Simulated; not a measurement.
# One shape, several levels: doublet [AsH3]+

Aim: a comparison of 5 runs (U-wB97X/STO-3G, UB3LYP/STO-3G, UCAM-B3LYP/STO-3G, UCCSDT(Q)/STO-3G, UCCSDT/STO-3G) of doublet [AsH3]+. 

Program for the calculation: unnamed code.

29 further runs of the same task are left out: 1 that didn't finish, 28 set aside as unsound or not needed.

**What is known from experiment.**

The values below, all compiled in reference works, refer to gaseous AsH₃ unless AsD₃ is named. The equilibrium As–H distance from microwave and infrared spectroscopy is 1.511 Å, with an equilibrium H–As–H angle of 92.1° [7]; this geometry is the direct counterpart of an optimised structure. Other compiled distances are 152 pm [6] and 1.5192 ± 0.002 Å, the latter being the lower end of a reported range [5]. Other values for the angle are 91.8° [8] and 91.6° [9]. A rotational constant of 3.723 cm⁻¹ is also listed [15], but it is an old value and lies below the usual B₀, near 3.75 cm⁻¹. The dipole moment is given as 0.22 D [13], which agrees with the usual value, and as 0.20 D [14], which is slightly low. The ⁷⁵As quadrupole coupling constant e²Qq is −160.1 ± 0.4 MHz in AsH₃ and −165.9 ± 0.4 MHz in AsD₃ [13]. Both are old values, and later work on AsH₃ gives a magnitude larger by roughly 2 to 3 MHz, well outside the quoted uncertainty.

The fundamentals of AsH₃ are listed as ν₁ = 2116, ν₂ = 905, ν₃ = 2123 and ν₄ = 1003 cm⁻¹ [13]. A second set, from infrared and Raman spectra of the gas, has ν₁ = 2122, ν₂ = 906 and ν₄ = 1005 cm⁻¹ [12]. For ν₁ the lower value is the closer to modern work, while both values of ν₄ are a few cm⁻¹ too high. For AsD₃ the fundamentals are ν₁ = 1523, ν₂ = 660, ν₃ = 1529 and ν₄ = 714 cm⁻¹ [13]. Anharmonicity matters most for the stretches: harmonic frequencies should lie above the observed ones by roughly 90 cm⁻¹ in AsH₃ and by about half as much in AsD₃. Ultraviolet photoelectron spectroscopy gives two sets of energies for ionisation from the 2a₁ orbital, which leaves the ion in its ²A₁ state. The adiabatic values are 9.89 ± 0.01 and 10.06 ± 0.03 eV, and the vertical ones 10.51 ± 0.01 and 10.58 ± 0.02 eV [11]. The adiabatic pair thus differs by 0.17 eV, far more than the stated uncertainties. For the ²E ion state the adiabatic and vertical energies are 11.9 ± 0.1 and 12.9 ± 0.1 eV [11]. The ultraviolet absorption of the neutral molecule has a maximum at 183 nm [10]. The enthalpy of formation from the elements at 298 K is 15.88 kcal/mol [1], also given as 15.9 kcal/mol [2]; at 0 K it is 17.70 kcal/mol [3]. The standard molar entropy at 298.15 K is 222.78 J/(mol K) [4]. The dissociation energy of the H₂As–H bond is listed as 319.2 kJ/mol [10], which is best read as a bond enthalpy near room temperature. A static well depth would be higher by roughly 20 kJ/mol, mainly because zero-point energy is lost when the bond breaks.

Sources

[1] a printed reference work, on standard thermochemical properties of inorganic compounds
[2] a printed reference work, on standard thermodynamic properties of elements and inorganic compounds
[3] a printed reference work, on standard thermochemical data for arsenic and barium compounds
[4] a printed reference work, on thermodynamic functions of common elements and compounds
[5] a printed reference work, on bonding and structure of organoarsenic and organoantimony compounds
[6] a printed reference work, on bonding and hybridisation in main-group hydrides
[7] a printed reference work, on gas-phase structures of small inorganic molecules
[8] a printed reference work, on bond lengths and angles of gas-phase molecules
[9] a printed reference work, on XH stretching frequencies of simple hydrides
[10] a printed reference work, on structure and properties of AH3 type molecules
[11] a printed reference work, on ultraviolet photoelectron ionization energies of small molecules
[12] a printed reference work, on spectroscopy and analysis of organoarsenic and related compounds
[13] a printed reference work, on properties of arsenic, antimony and bismuth trihydrides
[14] a printed reference work, on dipole moments and liquid properties of inorganic substances
[15] a printed reference work, on rotational constants and geometries of four-atomic molecules

This is context; the session makes no direct comparison.

### 1 Starting point

[AsH3]+ has 4 atoms, charge +1, and is taken as a doublet. SMILES of the parent species: `[AsH3]`. Geometry: relaxed at PBE0-D4/def2-TZVP. That shape belongs to the parent species and isn't relaxed for this state.

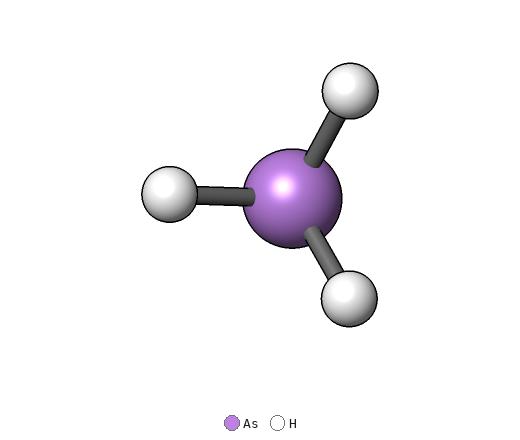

Viewed from a chosen angle; arsenic purple, hydrogen white.

### 2 A single-point energy at U-wB97X/STO-3G (run 1)

File molecule.yaml:

```yaml
crystal:
  periodic: [false, false, false]
  atoms:
    - {symbol: As, position_ang: [-0.215800, 0.487600, -0.346000]}
    - {symbol: H, position_ang: [0.349900, 0.630300, 1.059400]}
    - {symbol: H, position_ang: [-1.068000, -0.705500, 0.061100]}
    - {symbol: H, position_ang: [0.933900, -0.412500, -0.774500]}
basis:
  gaussian:
    orbitals: STO-3G
total_charge: 1
magnetization:
  spin_polarized: true
  initial_magnetization: 1
hamiltonian:
  xc: {name: wB97X}
accuracy: high
```

Launch:

```console
$ dft run molecule.yaml --threads 1 --pin off --max-ram 2610MiB --events-out events.jsonl --progress --plain --runs-dir runs
```

What it wrote:

```text
Warning: RAYON_NUM_THREADS=1 ignored (pool sized by the plan → 1); use --threads N
Functional definition: wB97X
  name "wB97X"
  parameter omega = 0.3/bohr
  parameter cx = 0.157706
  parameter cx1 = 0.726479
  parameter cx2 = 1.04760
  parameter cx3 = -5.70635
  parameter cx4 = 13.2794
  parameter css1 = -4.33879
  parameter css2 = 18.2308
  parameter css3 = -31.7430
  parameter css4 = 17.2901
  parameter cos1 = 2.37031
  parameter cos2 = -11.3995
  parameter cos3 = 6.58405
  parameter cos4 = -3.78132
  exchange = spin_sum(e_x_unif_sr(omega)*poly(b97_u_x, 1 - cx, cx1, cx2, cx3, cx4)) + cx*exact_x_sr(omega)
      + exact_x_lr(omega)
  correlation = spin_sum(e_c_pw_same_spin*poly(b97_u_same, 1, css1, css2, css3, css4))
      + integral(e_c_pw_opposite_spin*poly(b97_u_opposite, 1, cos1, cos2, cos3, cos4))
261 factors; integrals over basis functions are off by at most 1.8e-8 eV
90 factors; integrals over basis functions are off by at most 1.0e-9 eV
mean field evaluation 1: about -60194.7282 eV, gradient 2.7e0 eV
mean field evaluation 2: about -60194.8057 eV, gradient 7.7e-1 eV
mean field evaluation 4: about -60194.8138 eV, gradient 8.9e-2 eV
mean field evaluation 8: about -60194.7856 eV, gradient 4.5e-3 eV
mean field evaluation 16: about -60194.7856 eV, gradient 3.0e-7 eV
mean field -60194.78561282 eV, -2212.1175697801 hartree, gradient 4.5e-8 eV, S^2 0.750998; 0 other end points of the search recorded, 0 dependent functions left out
reference -60194.78561150 eV, -2212.1175697315 hartree; 18, 17 occupied and 3, 4 virtual orbitals, 261 factors
Total energy: -60194.78561150 eV, -2212.1175697315 hartree
```

Run time: 5.1 s. Hardware: 1 thread of Intel Xeon Platinum 8488C (Sapphire Rapids), shared host; peak memory 0.34 GiB.

### 3 A single-point energy at UB3LYP/STO-3G (run 2)

File job.yaml:

```yaml
crystal:
  periodic: [false, false, false]
  atoms:
    - {symbol: As, position_ang: [-0.215800, 0.487600, -0.346000]}
    - {symbol: H, position_ang: [0.349900, 0.630300, 1.059400]}
    - {symbol: H, position_ang: [-1.068000, -0.705500, 0.061100]}
    - {symbol: H, position_ang: [0.933900, -0.412500, -0.774500]}
basis:
  gaussian:
    orbitals: STO-3G
accuracy: high
magnetization:
  spin_polarized: true
  initial_magnetization: 1
hamiltonian:
  xc: {name: B3LYP}
total_charge: 1
```

Launch:

```console
$ dft run job.yaml --threads 1 --pin off --max-ram 2610MiB --events-out events.jsonl --progress --plain --runs-dir runs
```

What it wrote:

```text
Warning: RAYON_NUM_THREADS=1 ignored (pool sized by the plan → 1); use --threads N
Functional definition: B3LYP
  name "B3LYP"
  parameter a0 = 0.2
  parameter ax = 0.72
  parameter ac = 0.81
  exchange = (1 - a0 - ax)*slater_x + ax*b88_x + a0*exact_x
  correlation = (1 - ac)*vwn_rpa_c + ac*lyp_c
261 factors; integrals over basis functions are off by at most 1.8e-8 eV
mean field evaluation 1: about -60192.8428 eV, gradient 4.0e0 eV
mean field evaluation 2: about -60192.9197 eV, gradient 2.8e0 eV
mean field evaluation 4: about -60192.9913 eV, gradient 1.8e-1 eV
mean field evaluation 8: about -60192.9621 eV, gradient 2.2e-4 eV
mean field evaluation 16: about -60192.9621 eV, gradient 1.7e-8 eV
mean field -60192.96207120 eV, -2212.0505558614 hartree, gradient 1.7e-8 eV, S^2 0.750327; 0 other end points of the search recorded, 0 dependent functions left out
reference -60192.96209542 eV, -2212.0505567516 hartree; 18, 17 occupied and 3, 4 virtual orbitals, 261 factors
Total energy: -60192.96209542 eV, -2212.0505567516 hartree
```

Run time: 1.1 s. Hardware: 1 thread of Intel Xeon Platinum 8488C (Sapphire Rapids), shared host; peak memory 0.13 GiB.

Runs 3 to 4 aren't shown in full; the table further down has their settings and results.

### 4 The energy at UCCSDT/STO-3G (run 5)

File molecule.yaml:

```yaml
crystal:
  periodic: [false, false, false]
  atoms:
    - symbol: As
      position_ang: [-0.215800, 0.487600, -0.346000]
    - symbol: H
      position_ang: [0.349900, 0.630300, 1.059400]
    - symbol: H
      position_ang: [-1.068000, -0.705500, 0.061100]
    - symbol: H
      position_ang: [0.933900, -0.412500, -0.774500]
basis:
  gaussian:
    orbitals: STO-3G
total_charge: 1
magnetization:
  spin_polarized: true
  initial_magnetization: 1
correlation:
  method: ccsdt
  frozen_orbitals: {As: 9, H: 0}
accuracy: high
scf:
  omitted_lower_state_checks: [cluster_reference, increment]
```

Launch:

```console
$ dft run molecule.yaml --threads 1 --pin off --max-ram 2610MiB --events-out events.jsonl --progress --plain --runs-dir runs
```

What it wrote (excerpt; [...] marks lines left out):

```text
Warning: RAYON_NUM_THREADS=1 ignored (pool sized by the plan → 1); use --threads N
Functional definition: HF
  name "HF"
[...]
261 factors; integrals over basis functions are off by at most 1.8e-8 eV
[...]
mean field -60157.21621032 eV, -2210.7369197034 hartree, gradient 3.8e-8 eV, S^2 0.753591; 0 other end points of the search recorded, 0 dependent functions left out
9 core orbitals not correlated: weight in the atoms' cores, before any rotation towards them, 1.000 or more for the frozen orbitals, at most 0.000 for the correlated occupied ones
reference -60157.21621032 eV, -2210.7369197034 hartree; 9, 8 occupied and 3, 4 virtual orbitals, 261 factors
second order -1.02008906 eV of doubles, -0.00000000 eV of singles
cycle   1  -1.38086874 eV  change   -3.6e-1 eV  update   5.5e-2
[...]
cycle  21  -1.62660557 eV  change   -1.2e-9 eV  update  6.9e-10
Total energy: -60158.84281589 eV, -2210.7966963556 hartree
Checks for a lower state left out: cluster_reference, increment
```

It took 0.46 s on 1 thread of Intel Xeon Platinum 8488C (Sapphire Rapids), shared host.

### 5 All runs side by side

```tsv
run	level	frozen core orbitals	energy (Eh)	⟨S²⟩	wall time
1	U-wB97X/STO-3G	–	-2212.117570	0.751	5.1 s
2	UB3LYP/STO-3G	–	-2212.050557	0.750	1.1 s
3	UCAM-B3LYP/STO-3G	–	-2212.108511	0.750	1.3 s
4	UCCSDT(Q)/STO-3G	9	-2210.796696	0.754	0.7 s
5	UCCSDT/STO-3G	9	-2210.796696	0.754	0.46 s
```

### 6 What came out

```
                                          quantity           value
                               run 5: total energy  -2210.79670 Eh
run 5: correlation energy (9 core orbitals frozen)       -59.8 mEh
          run 5: ⟨S²⟩ of the reference determinant           0.754
                              run 5: T1 diagnostic           0.002
```

What this shows: Totals of different functionals can't be ranked against each other. In runs 1, 2, 3, 4, 5 the basis is minimal, so the values are rough. All runs together took 8.6 s, the longest 5.1 s.
